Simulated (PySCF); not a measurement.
**Cu2 (SMILES [Cu][Cu]) at CAM-B3LYP/def2-SVPD**

What is the vertical singlet–triplet gap of Cu2 at CAM-B3LYP/def2-SVPD? 

The results are computed with PySCF 2.14.0.

9 further runs of the same task are left out: 3 that didn't finish, 6 set aside as unsound or not needed.

**Experimental background.**

The values below describe the free Cu₂ molecule and are all taken from reference works. The spectroscopic constants refer to its ¹Σg⁺ ground state.

Supersonic beam spectroscopy, applied to dimers in a jet, gives a first ionisation potential of 7.894 ± 0.015 eV [2]. A second compilation lists 7.90 eV [1], the same within that uncertainty. The jet work also gives a harmonic stretching frequency of 266.1 cm⁻¹ [2]. Compiled spectroscopic data put ωe at 266.4 cm⁻¹ [6], while another value from gas-phase spectroscopy is 264.55 cm⁻¹ [3]. These three frequencies span just under 2 cm⁻¹.

Optical spectroscopy of the gas-phase dimer gives an equilibrium bond length of 2.220 Å [2]. A compiled distance of 4.19 a.u. [7] agrees with this to within 0.01 Å. Another compilation has 2.21 Å [6], slightly below the usual 2.22 Å and possibly truncated, so 2.220 Å is the better reference.

High-temperature mass spectrometry gives a dissociation energy D₀ of 2.04 eV, corrected to 0 K with partition functions [3]. Compiled bond energies of 46 kcal/mol [4] and 45 ± 2 kcal/mol [5] correspond to about 2.0 eV, and the mass-spectrometric result lies right at the upper limit of the range quoted for the latter. A well depth Dₑ calculated with fixed nuclei should be compared with D₀ only after subtracting the zero-point energy of the stretch, about 0.02 eV.

Thermochemical tables give a standard enthalpy of formation of 484.2 kJ/mol for the gaseous dimer [8]. This is measured from solid copper, so it combines the cost of vaporising two atoms with the energy regained when they bind, and is not itself a bond energy.

Sources

[1] a printed reference work, on ionic radii, ionisation potentials and electron affinities
[2] a printed reference work, on bond lengths and energies of transition metal dimers
[3] a printed reference work, on spectroscopic constants of transition-metal dimer molecules
[4] a printed reference work, on lone pairs, electronegativity and diatomic bond energies
[5] a printed reference work, on relativistic effects in heavy metal hydrides and dimers
[6] a printed reference work, on molecular orbitals and spectroscopic parameters of dimers
[7] a printed reference work, on real-space finite-difference calculations of diatomic molecules
[8] a printed reference work, on standard thermodynamic properties of inorganic substances

This is context; the session makes no direct comparison.

## Step 1: The structure to begin with

Cu2: 2 atoms, total charge 0, spin state singlet. SMILES: `[Cu][Cu]`. Geometry: the measured bond length.

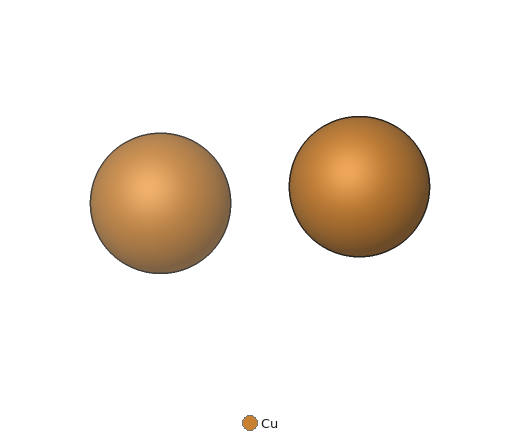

The structure, seen from a chosen angle (copper orange).

## Step 2: A single-point energy at CAM-B3LYP/def2-SVPD

File input.xyz:

```xyz
2

Cu     0.000000     0.000000     0.000000
Cu     0.000000     0.000000     2.219700
```

File input.py:

```python
from pyscf import gto, dft

mol = gto.M(
    atom='input.xyz',
    max_memory=1860,
    charge=0,
    verbose=3,
    basis='def2-svpd',
)

ks = dft.RKS(mol)
ks.xc = 'cam-b3lyp'
ks.grids.level = 5
ks.conv_tol = 1e-10
ks.kernel()
if not ks.converged:
    ks = ks.newton().run(ks.mo_coeff, ks.mo_occ)

e_tot = ks.e_tot
print(f'total energy: {e_tot:.8f} hartree')
```

On the command line:

```bash
$ OMP_NUM_THREADS=1 python input.py
```

Output:

```text
converged SCF energy = -3280.7469611916
total energy: -3280.74696119 hartree
```

It took 11 s on 1 thread of Arm Neoverse V1, shared host; peak memory 0.33 GiB.

## Step 3: The triplet

File start.xyz:

```xyz
2

Cu     0.000000     0.000000     0.000000
Cu     0.000000     0.000000     2.219700
```

File run.py:

```python
from pyscf import gto, dft

mol = gto.Mole()
mol.atom = 'start.xyz'
mol.max_memory = 1860
mol.spin = 2
mol.verbose = 4
mol.basis = 'def2-svpd'
mol.build()

calc0 = dft.UKS(mol, xc='cam-b3lyp')
calc0.grids.level = 5
calc0.conv_tol = 1e-10
calc0.kernel()
if not calc0.converged:
    calc0 = calc0.newton().run(calc0.mo_coeff, calc0.mo_occ)

e_tot = calc0.e_tot
print('E(%s) = %.9f' % ('CAM-B3LYP', e_tot))
```

On the command line:

```bash
$ OMP_NUM_THREADS=1 python run.py
```

Output:

```text
PySCF version 2.14.0

[INPUT] num. atoms = 2
[INPUT] num. electrons = 58
[INPUT] charge = 0
[INPUT] spin (= nelec alpha-beta = 2S) = 2
[INPUT] symmetry False subgroup None
[INPUT] Mole.unit = angstrom
[INPUT] Symbol           X                Y                Z      unit          X                Y                Z       unit  Magmom
[INPUT]  1 Cu     0.000000000000   0.000000000000   0.000000000000 AA    0.000000000000   0.000000000000   0.000000000000 Bohr   0.0
[INPUT]  2 Cu     0.000000000000   0.000000000000   2.219700000000 AA    0.000000000000   0.000000000000   4.194625078697 Bohr   0.0

nuclear repulsion = 200.494676930991
number of shells = 24
number of NR pGTOs = 152
number of NR cGTOs = 68
basis = def2-svpd
ecp = {}

[... 34 lines left out ...]
WARN: HOMO -0.0681542169161506 >= LUMO -0.191455538506945
[... 5 lines left out ...]
WARN: HOMO -0.253117310094122 >= LUMO -0.381291469121076
[... 5 lines left out ...]
WARN: HOMO -0.192975034399333 >= LUMO -0.22020922717898
[... 38 lines left out ...]
converged SCF energy = -3280.6557397335  <S^2> = 2.0265978  2S+1 = 3.0176798
E(CAM-B3LYP) = -3280.655739733
```

Wall time 16 s (1 thread of Arm Neoverse V1, shared host); peak memory 0.34 GiB.

## Step 4: What came out

At CAM-B3LYP/def2-SVPD:

```
                                        quantity           value
                           singlet: total energy  -3280.74696 Eh
                          singlet: dipole moment          0.00 D
                            singlet: HOMO energy        -6.49 eV
                            singlet: LUMO energy        -1.16 eV
                          singlet: HOMO–LUMO gap         5.32 eV
                           triplet: total energy  -3280.65574 Eh
                          triplet: dipole moment          0.00 D
     triplet: HOMO energy (highest over α and β)        -5.45 eV
      triplet: LUMO energy (lowest over α and β)        -4.07 eV
                                   triplet: ⟨S²⟩           2.027
vertical energy of the triplet above the singlet        2.482 eV
```

What this shows: At this shape the triplet lies 2.48 eV (240 kJ/mol) above the singlet.
